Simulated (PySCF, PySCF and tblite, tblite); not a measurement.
# C4H10: conformers and averaged spectra, part 2 of 2

PySCF and tblite. Atoms count from 0. Earlier steps stand in the parts before.

## 9. Couplings, conformer 1: B3LYP/pcSseg-1+pcJ-1

What the job is given:

```
{"job": {"xc": "B3LYP", "basis": {"default": "pcSseg-1", "H": "pcJ-1"}, "nuclei": ["H", "F", "P", "Si", "B"], "kind": "j"}, "charge": 0, "multiplicity": 1}
C      1.934205    -0.246617     0.312194
C      0.535260     0.198775     0.705942
C     -0.535339    -0.198725    -0.302006
C     -1.934312     0.246461     0.091871
H      1.989805    -1.342429     0.207500
H      2.235597     0.189936    -0.653930
H      2.683658     0.053735     1.060418
H      0.275223    -0.222733     1.693594
H      0.517657     1.295684     0.837454
H     -0.517631    -1.295615    -0.433665
H     -0.275386     0.222947    -1.289611
H     -1.989822     1.342190     0.197517
H     -2.683668    -0.053177    -0.656745
H     -2.235925    -0.190908     1.057562
```

The log of the run:

```text
coarse grid: 10544 points
cycle   1  E = -158.3688789332  dE =  1.325e-02  |g| = 4.381e-01  |ddm| = 2.539e+00
cycle   2  E = -158.3415682485  dE =  2.731e-02  |g| = 5.471e-01  |ddm| = 8.150e-01
cycle   3  E = -158.4224544401  dE = -8.089e-02  |g| = 2.513e-02  |ddm| = 4.604e-01
cycle   4  E = -158.4225381116  dE = -8.367e-05  |g| = 1.622e-02  |ddm| = 3.358e-02
cycle   5  E = -158.4225987946  dE = -6.068e-05  |g| = 3.249e-03  |ddm| = 1.311e-02
cycle   6  E = -158.4226012244  dE = -2.430e-06  |g| = 1.370e-04  |ddm| = 2.127e-03
final grid: 98552 points
cycle   7  E = -158.4560102935  dE = -3.049e-05  |g| = 6.043e-03  |ddm| = 1.612e-02
cycle   8  E = -158.4560046374  dE =  5.656e-06  |g| = 7.597e-03  |ddm| = 1.044e-02
cycle   9  E = -158.4560197917  dE = -1.515e-05  |g| = 2.298e-04  |ddm| = 5.970e-03
cycle  10  E = -158.4560197980  dE = -6.215e-09  |g| = 1.656e-04  |ddm| = 3.049e-04
cycle  11  E = -158.4560198045  dE = -6.507e-09  |g| = 1.446e-05  |ddm| = 1.151e-04
cycle  12  E = -158.4560198045  dE = -4.690e-11  |g| = 1.071e-06  |ddm| = 1.318e-05
converged SCF energy = -158.4560198045

Indirect spin-spin couplings (Hz)
  i      j    bonds     total        FC       PSO       DSO        SD
  4 H    5 H    2    -13.875   -13.737     2.381    -2.518         -
  4 H    6 H    2    -14.258   -14.100     2.465    -2.623         -
  4 H    7 H    3      4.227     4.372     0.482    -0.627         -
  4 H    8 H    3     16.286    16.719     2.432    -2.865         -
  4 H    9 H    4     -0.168    -0.319    -1.042     1.193         -
  4 H   10 H    4     -0.394    -0.259     0.418    -0.553         -
  4 H   12 H    5     -0.244    -0.114     0.743    -0.873         -
  5 H    6 H    2    -14.251   -14.093     2.466    -2.624         -
  5 H    7 H    3     16.289    16.722     2.432    -2.865         -
  5 H    8 H    3      4.262     4.406     0.479    -0.623         -
  5 H    9 H    4     -0.395    -0.259     0.421    -0.557         -
  5 H   10 H    4     -0.169    -0.319    -1.039     1.189         -
  5 H   12 H    5     -0.244    -0.114     0.743    -0.872         -
  6 H    7 H    3      3.740     3.881     0.407    -0.548         -
  6 H    8 H    3      3.703     3.845     0.411    -0.553         -
  6 H    9 H    4     -0.549    -0.306     1.286    -1.529         -
  6 H   10 H    4     -0.550    -0.307     1.287    -1.531         -
  6 H   11 H    5     -0.244    -0.114     0.743    -0.873         -
  6 H   13 H    5     -0.244    -0.114     0.743    -0.873         -
  7 H    8 H    2    -14.807   -14.786     1.931    -1.952         -
  7 H    9 H    3      4.292     4.402     0.389    -0.500         -
  7 H   10 H    3     14.315    14.746     2.405    -2.836         -
  7 H   11 H    4     -0.394    -0.259     0.416    -0.552         -
  7 H   12 H    4     -0.550    -0.307     1.288    -1.531         -
  7 H   13 H    4     -0.169    -0.319    -1.038     1.188         -
  8 H    9 H    3     14.301    14.732     2.404    -2.835         -
  8 H   10 H    3      4.296     4.406     0.389    -0.499         -
  8 H   11 H    4     -0.168    -0.319    -1.043     1.194         -
  8 H   12 H    4     -0.549    -0.306     1.285    -1.528         -
  8 H   13 H    4     -0.395    -0.259     0.423    -0.559         -
  9 H   10 H    2    -14.807   -14.786     1.931    -1.952         -
  9 H   11 H    3     16.286    16.720     2.432    -2.865         -
  9 H   12 H    3      3.694     3.836     0.412    -0.554         -
  9 H   13 H    3      4.272     4.416     0.478    -0.622         -
 10 H   11 H    3      4.217     4.362     0.483    -0.628         -
 10 H   12 H    3      3.749     3.890     0.406    -0.547         -
 10 H   13 H    3     16.288    16.721     2.432    -2.865         -
 11 H   12 H    2    -14.258   -14.100     2.465    -2.623         -
 11 H   13 H    2    -13.875   -13.738     2.381    -2.518         -
 12 H   13 H    2    -14.252   -14.094     2.466    -2.624         -
```

Wall time 18 s (1 thread of Arm Neoverse N1, shared host); peak memory 0.75 GiB.

In short: HOMO -8.79 eV, LUMO 1.24 eV; dipole 0.00 D.

## 10. Couplings, conformer 2: B3LYP/pcSseg-1+pcJ-1

What the job is given:

```
{"job": {"xc": "B3LYP", "basis": {"default": "pcSseg-1", "H": "pcJ-1"}, "nuclei": ["H", "F", "P", "Si", "B"], "kind": "j"}, "charge": 0, "multiplicity": 1}
C     -1.620635     0.339737     0.092124
C     -0.610869    -0.628347    -0.506124
C      0.736666    -0.659382     0.210995
C      1.524842     0.639254     0.126701
H     -1.273896     1.383647     0.036707
H     -2.586261     0.288947    -0.434173
H     -1.809025     0.111670     1.154156
H     -1.039182    -1.645106    -0.500222
H     -0.447143    -0.378757    -1.569557
H      1.344305    -1.477809    -0.211133
H      0.574402    -0.923303     1.271146
H      2.504049     0.547559     0.621403
H      1.708185     0.925688    -0.921958
H      0.993881     1.475730     0.607769
```

The log of the run:

```text
coarse grid: 10544 points
cycle   1  E = -158.3669907166  dE =  1.372e-02  |g| = 4.408e-01  |ddm| = 2.530e+00
cycle   2  E = -158.3359775466  dE =  3.101e-02  |g| = 5.630e-01  |ddm| = 8.211e-01
cycle   3  E = -158.4209195916  dE = -8.494e-02  |g| = 2.900e-02  |ddm| = 4.686e-01
cycle   4  E = -158.4210735737  dE = -1.540e-04  |g| = 1.232e-02  |ddm| = 3.529e-02
cycle   5  E = -158.4211045626  dE = -3.099e-05  |g| = 4.742e-03  |ddm| = 1.137e-02
cycle   6  E = -158.4211098406  dE = -5.278e-06  |g| = 4.160e-04  |ddm| = 3.609e-03
final grid: 98552 points
cycle   7  E = -158.4547978235  dE = -3.160e-05  |g| = 5.555e-03  |ddm| = 1.685e-02
cycle   8  E = -158.4547927641  dE =  5.059e-06  |g| = 7.067e-03  |ddm| = 9.345e-03
cycle   9  E = -158.4548057064  dE = -1.294e-05  |g| = 2.052e-04  |ddm| = 5.404e-03
cycle  10  E = -158.4548057132  dE = -6.758e-09  |g| = 1.210e-04  |ddm| = 2.832e-04
cycle  11  E = -158.4548057165  dE = -3.269e-09  |g| = 2.920e-05  |ddm| = 9.676e-05
cycle  12  E = -158.4548057167  dE = -2.003e-10  |g| = 2.375e-06  |ddm| = 2.407e-05
converged SCF energy = -158.4548057167

Indirect spin-spin couplings (Hz)
  i      j    bonds     total        FC       PSO       DSO        SD
  4 H    5 H    2    -14.612   -14.479     2.392    -2.526         -
  4 H    6 H    2    -13.713   -13.589     2.312    -2.436         -
  4 H    7 H    3     17.067    17.500     2.420    -2.853         -
  4 H    8 H    3      4.692     4.826     0.395    -0.529         -
  4 H    9 H    4     -0.911    -0.625     1.424    -1.709         -
  4 H   10 H    4     -0.445    -0.270     0.500    -0.675         -
  4 H   11 H    5     -0.226    -0.085     0.803    -0.943         -
  4 H   13 H    5      0.199    -0.174    -1.972     2.345         -
  5 H    6 H    2    -14.418   -14.263     2.429    -2.584         -
  5 H    7 H    3      4.543     4.676     0.352    -0.485         -
  5 H    8 H    3      3.196     3.339     0.433    -0.576         -
  5 H    9 H    4      1.093     1.316     1.460    -1.683         -
  5 H   10 H    4     -0.558    -0.319     1.265    -1.504         -
  5 H   11 H    5     -0.359    -0.141     1.222    -1.440         -
  5 H   13 H    5     -0.225    -0.085     0.804    -0.944         -
  6 H    7 H    3      3.830     3.986     0.520    -0.676         -
  6 H    8 H    3     16.162    16.591     2.424    -2.853         -
  6 H    9 H    4     -0.524    -0.286     1.248    -1.486         -
  6 H   12 H    5     -0.178     0.029     0.989    -1.195         -
  7 H    8 H    2    -15.326   -15.281     2.000    -2.044         -
  7 H    9 H    3      5.102     5.163     0.056    -0.117         -
  7 H   10 H    3      2.871     2.981     0.382    -0.493         -
  7 H   11 H    4      1.093     1.316     1.460    -1.683         -
  7 H   12 H    4     -0.527    -0.289     1.248    -1.486         -
  7 H   13 H    4     -0.912    -0.627     1.424    -1.709         -
  8 H    9 H    3      2.870     2.981     0.382    -0.493         -
  8 H   10 H    3     14.082    14.505     2.402    -2.825         -
  8 H   11 H    4     -0.558    -0.319     1.265    -1.505         -
  8 H   13 H    4     -0.446    -0.271     0.499    -0.674         -
  9 H   10 H    2    -15.327   -15.282     2.000    -2.044         -
  9 H   11 H    3      4.529     4.663     0.353    -0.487         -
  9 H   12 H    3      3.840     3.997     0.519    -0.675         -
  9 H   13 H    3     17.067    17.500     2.420    -2.853         -
 10 H   11 H    3      3.204     3.346     0.432    -0.574         -
 10 H   12 H    3     16.157    16.586     2.424    -2.853         -
 10 H   13 H    3      4.680     4.814     0.396    -0.530         -
 11 H   12 H    2    -14.411   -14.257     2.430    -2.584         -
 11 H   13 H    2    -14.613   -14.479     2.392    -2.525         -
 12 H   13 H    2    -13.713   -13.589     2.312    -2.436         -
```

It took 18 s on 1 thread of Arm Neoverse N1, shared host; peak memory 0.75 GiB.

This run: HOMO -8.83 eV, LUMO 1.17 eV; dipole 0.09 D.

## 11. Boltzmann average: properties at PBE0/pcSseg-1

What the job is given:

```
{"job": {"study": "conf", "smiles": "CCCC", "search": {"seed": 669, "n_embed": 90, "ff_keep": 14, "window": 4.0, "nmax": 7, "temps": [220, 260, 298.15, 340, 380], "t_ref": 298.15, "order": 0.0005, "geom": true}, "level": {"nmr": {"xc": "PBE0", "basis": "pcSseg-1"}, "sp": {"xc": "PBE0", "basis": "def2-TZVP"}, "j": {"xc": "B3LYP", "basis": {"default": "pcSseg-1", "H": "pcJ-1"}, "nuclei": ["H", "F", "P", "Si", "B"], "top": 4}}, "kind": "conf"}, "charge": 0, "multiplicity": 1}
C      1.934205    -0.246617     0.312194
C      0.535260     0.198775     0.705942
C     -0.535339    -0.198725    -0.302006
C     -1.934312     0.246461     0.091871
H      1.989805    -1.342429     0.207500
H      2.235597     0.189936    -0.653930
H      2.683658     0.053735     1.060418
H      0.275223    -0.222733     1.693594
H      0.517657     1.295684     0.837454
H     -0.517631    -1.295615    -0.433665
H     -0.275386     0.222947    -1.289611
H     -1.989822     1.342190     0.197517
H     -2.683668    -0.053177    -0.656745
H     -2.235925    -0.190908     1.057562
```

The log of the run:

```text
conformer  sym    E(xTB)   E(DFT)   G(298.15 K)  weight  dipole/D
    1     C2h     0.000    0.000    0.000   0.6146    0.000
    2     C2      0.570    0.622    0.277   0.3854    0.107

mean shielding (ppm) by class
class atoms           220 K      260 K   298.15 K      340 K      380 K
  0 C  0,3          168.549    168.702    168.814    168.911    168.984
  1 C  1,2          156.436    156.568    156.665    156.748    156.811
  2 H  4,5,6         30.296     30.299     30.302     30.304     30.305
  3 H  7,8,9         30.102     30.094     30.089     30.084      30.08
```

The search (ETKDG and KDG, MMFF94s, GFN2-xTB) embedded 90 structures, kept 2 distinct ones after the force field and 2 after xTB; 2 were carried on (window 4.0 kcal/mol at the search's own energies). Energies: PBE0/def2-TZVP with D3(BJ).

The conformers at 298 K:

| no. | group | mirror pair | ΔE xTB | ΔE DFT | ΔG | weight (%) | μ (D) | C0–C1–C2–C3 (°) | A, B, C (GHz) |
| --- | --- | --- | --- | --- | --- | --- | --- | --- | --- |
| 1 | C2h | no | 0.00 | 0.00 | 0.00 | 61.5 | 0.00 | 180 | 23.48, 3.64, 3.42 |
| 2 | C2 | yes | 0.57 | 0.62 | 0.28 | 38.5 | 0.11 | -65 | 13.38, 4.74, 4.05 |

Energies in kcal/mol. ΔG holds xTB vibrations and rotation, symmetry numbers and mirror pairs.

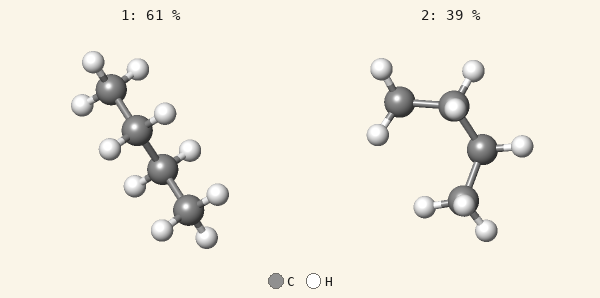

The conformers with their weights.

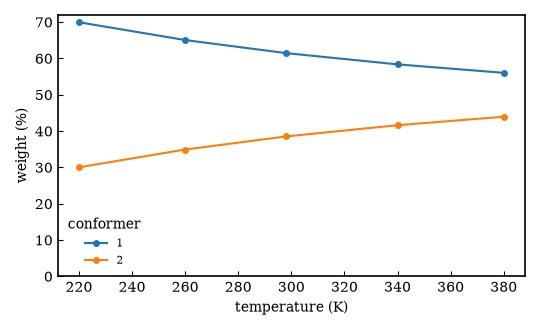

Weights against temperature.

How the weights hang on the way they are made:

| scheme | 1 | 2 | mean μ (D) |
| --- | --- | --- | --- |
| DFT free energy | 61 | 39 | 0.04 |
| DFT energy, symmetry counted | 59 | 41 | 0.04 |
| DFT energy alone | 74 | 26 | 0.03 |
| xTB energy, symmetry counted | 57 | 43 | 0.05 |
| xTB free energy | 59 | 41 | 0.04 |
| lowest conformer only | 100 | 0 | 0.00 |
| equal weights | 50 | 50 | 0.05 |

Shifts against references run at the same level (¹H TMS 31.27, ¹³C TMS 184.4 ppm of shielding), by class of atoms, at 298 K:

| atoms | environment | no. 1 | no. 2 | average |
| --- | --- | --- | --- | --- |
| C1, C2 | sp3 CH2 | 28.8 | 26.1 | 27.7 |
| C0, C3 | methyl carbon | 16.8 | 13.7 | 15.6 |
| H7, H8, H9, H10 | hydrogen on an sp3 CH2 | 1.12 | 1.27 | 1.18 |
| H4, H5, H6 and 3 more | hydrogen on a methyl carbon | 0.99 | 0.93 | 0.96 |

Couplings (Hz, B3LYP/pcSseg-1+pcJ-1; one pair named for each class), from conformers that hold 100 % of the weight:

| pair | bonds | no. 1 | no. 2 | average |
| --- | --- | --- | --- | --- |
| H7–H8 | 2 | -14.8 | -15.3 | -15.0 |
| H4–H5 | 2 | -14.1 | -14.2 | -14.2 |
| H7–H10 | 3 | 14.3 | 2.9 | 9.9 |
| H4–H7 | 3 | 8.1 | 8.2 | 8.2 |
| H7–H9 | 3 | 4.3 | 9.6 | 6.3 |

Effective distances for nuclear Overhauser effects, ⟨r⁻⁶⟩^(−1/6) over all pairs of two classes (Å): H4···H7 2.78.

## 12. Results

This closing draws on all 2 parts.

| quantity | value |
| --- | --- |
| conformers | 2; the first in weight is no. 1 (C2h), 61 % at 298 K |
| root-mean-square dipole | 0.07 D |
| averaged ¹³C shifts (PBE0/pcSseg-1) | 27.7, 15.6 ppm |
| averaged ¹H shifts (PBE0/pcSseg-1) | 1.18, 0.96 ppm |

In words: Conformer 1 leads with 61 % at 298 K, and its share goes from 70 % at 220 K to 56 % at 380 K. Among conformers over 5 %, C0, C3 differ by 3.1 ppm, while the average moves by 0.4 ppm from 220 to 380 K. Among vicinal couplings, H7–H10 differs most between the conformers listed (14.3 for no. 1, 2.9 for no. 2; average 9.9 Hz).
